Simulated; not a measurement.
# As2 (SMILES [As]#[As]) at r2SCAN0/def2-TZVPPD

What is the energy change on altering one bond length of As2 at r2SCAN0/def2-TZVPPD? 

The calculation is run with an electronic-structure code.

13 further runs of the same task are left out: 13 set aside as unsound or not needed.

**Experimental background.**

The values describe the free arsenic dimer and come from reference works. For the ground state, X ¹Σg⁺, the compiled equilibrium bond length is 2.103 Å [1] and the compiled harmonic frequency ωe is 429.6 cm⁻¹ [1]. Both refer to the minimum of the potential curve, so a computed bond length and harmonic frequency can be set directly beside them.

The dissociation energy is given as 3.96 eV [1], 91 kcal/mol [3] and 91.6 kcal/mol [4], the last being an old compiled value. The three agree to within 1 kcal/mol, but reference works often draw on the same measurements, so this need not be independent confirmation. The energy is that of breaking the whole triple bond, and the separated atoms have to be computed in their spin-polarised quartet ground state.

The first ionisation potential is compiled as 9.69 eV [2]. It is a difference in total energy between cation and molecule, not an orbital energy.

The enthalpy of formation of the gas from the elements is listed as 53.30 kcal/mol at 0 K [5] and 53.1 kcal/mol at 298.15 K [5]. These are old values and later evaluations are lower, so neither is a sound benchmark. The comparison would also test the description of solid arsenic, the reference state, as much as that of the molecule.

Sources

[1] a printed reference work, on molecular orbitals and spectroscopic parameters of dimers
[2] a printed reference work, on ionic radii, ionisation potentials and electron affinities
[3] a printed reference work, on polar covalent bond energies of small molecules
[4] a printed reference work, on covalent bond energies and electronegativity of elements
[5] a printed reference work, on standard thermochemical data for arsenic and barium compounds

The runs below aren't set against these values.

### 1 The structure to begin with

As2: 2 atoms, total charge 0, spin state singlet. As SMILES, `[As]#[As]`. The shape is that of a PBE0-D4/def2-TZVP optimisation.

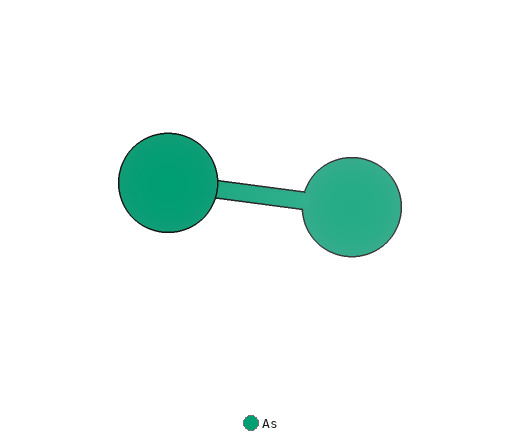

The structure, seen from a chosen angle (arsenic teal).

### 2 The energy at r2SCAN0/def2-TZVPPD

File in.yaml:

```yaml
crystal:
  periodic: [false, false, false]
  atoms:
    - {symbol: As, position_ang: [0.000000, -0.000000, 0.002480]}
    - {symbol: As, position_ang: [-0.000000, 0.000000, 2.091490]}
basis:
  gaussian:
    orbitals: def2-TZVPPD.json
hamiltonian:
  xc: {name: r2SCAN0}
accuracy: high
output: {orbitals: {seedname: orbitals}}
```

The basis set def2-TZVPPD is read from a file made from the Basis Set Exchange's data (not shown).

The run is started by

```
$ dft run in.yaml --threads 1 --pin off --max-ram 3480MiB --events-out events.jsonl --progress --plain --runs-dir runs
```

Log:

```text
Warning: RAYON_NUM_THREADS=1 ignored (pool sized by the plan → 1); use --threads N
Functional definition: r2SCAN0
  name "r2SCAN0"
  parameter a = 0.25
  parameter k0 = 0.174
  parameter k1 = 0.065
  parameter a1 = 4.9479
  exchange = (1 - a)*r2scan_x(k0 = k0, k1 = k1, a1 = a1) + a*exact_x
  correlation = r2scan_c
1359 factors; integrals over basis functions are off by at most 4.7e-9 eV
mean field evaluation 1: about -121681.1724 eV, gradient 1.1e1 eV
mean field evaluation 2: about -121681.3078 eV, gradient 6.8e0 eV
mean field evaluation 4: about -121681.4276 eV, gradient 2.6e-1 eV
mean field evaluation 8: about -121681.4757 eV, gradient 1.0e-2 eV
mean field evaluation 16: about -121681.4757 eV, gradient 2.8e-7 eV
mean field -121681.47570141 eV, -4471.7117533603 hartree, gradient 2.5e-8 eV, S^2 0.000000; 0 other end points of the search recorded, 0 dependent functions left out
reference -121681.47570185 eV, -4471.7117533766 hartree; 33, 33 occupied and 75, 75 virtual orbitals, 1359 factors
Total energy: -121681.47570185 eV, -4471.7117533766 hartree
```

Wall time 12 s (1 thread of Arm Neoverse V2, shared host); peak memory 0.33 GiB.

### 3 The distorted shape at the same level

File in.yaml:

```yaml
crystal:
  periodic: [false, false, false]
  atoms:
    - {symbol: As, position_ang: [0.000000, -0.000000, -0.624210]}
    - {symbol: As, position_ang: [-0.000000, 0.000000, 2.091490]}
basis:
  gaussian:
    orbitals: def2-TZVPPD.json
total_charge: 0
hamiltonian:
  xc: {name: r2SCAN0}
accuracy: high
output: {orbitals: {seedname: orbitals}}
```

The basis set def2-TZVPPD is read from a file made from the Basis Set Exchange's data (not shown).

The run is started by

```
$ dft run in.yaml --threads 1 --pin off --max-ram 3480MiB --events-out events.jsonl --progress --plain --runs-dir runs
```

Log:

```text
Warning: RAYON_NUM_THREADS=1 ignored (pool sized by the plan → 1); use --threads N
Functional definition: r2SCAN0
  name "r2SCAN0"
  parameter a = 0.25
  parameter k0 = 0.174
  parameter k1 = 0.065
  parameter a1 = 4.9479
  exchange = (1 - a)*r2scan_x(k0 = k0, k1 = k1, a1 = a1) + a*exact_x
  correlation = r2scan_c
1324 factors; integrals over basis functions are off by at most 4.7e-9 eV
mean field evaluation 1: about -121678.4483 eV, gradient 8.6e0 eV
mean field evaluation 2: about -121678.4970 eV, gradient 6.3e0 eV
mean field evaluation 4: about -121678.5565 eV, gradient 3.9e-1 eV
mean field evaluation 8: about -121678.5789 eV, gradient 3.6e-2 eV
mean field evaluation 16: about -121678.5789 eV, gradient 4.6e-6 eV
mean field -121678.57887667 eV, -4471.6052970144 hartree, gradient 2.9e-9 eV, S^2 0.000000; 0 other end points of the search recorded, 0 dependent functions left out
reference -121678.57887703 eV, -4471.6052970278 hartree; 33, 33 occupied and 75, 75 virtual orbitals, 1324 factors
Total energy: -121678.57887703 eV, -4471.6052970278 hartree
```

It took 13 s on 1 thread of Arm Neoverse V2, shared host; peak memory 0.32 GiB.

### 4 Outcome

At r2SCAN0/def2-TZVPPD:

| quantity | value |
| --- | --- |
| first shape: total energy | -4471.71175 Eh |
| first shape: HOMO energy | -7.69 eV |
| first shape: LUMO energy | -2.70 eV |
| first shape: HOMO–LUMO gap | 4.99 eV |
| distorted shape: total energy | -4471.60530 Eh |
| distorted shape: HOMO energy | -6.67 eV |
| distorted shape: LUMO energy | -3.94 eV |
| distorted shape: HOMO–LUMO gap | 2.73 eV |
| energy change with the As1–As2 bond stretched from 2.089 to 2.716 Å | 2.897 eV |

With the As1–As2 bond stretched from 2.089 to 2.716 Å the energy rises by 2.90 eV (280 kJ/mol). The first shape isn't relaxed at this level, so the change isn't measured from a minimum.
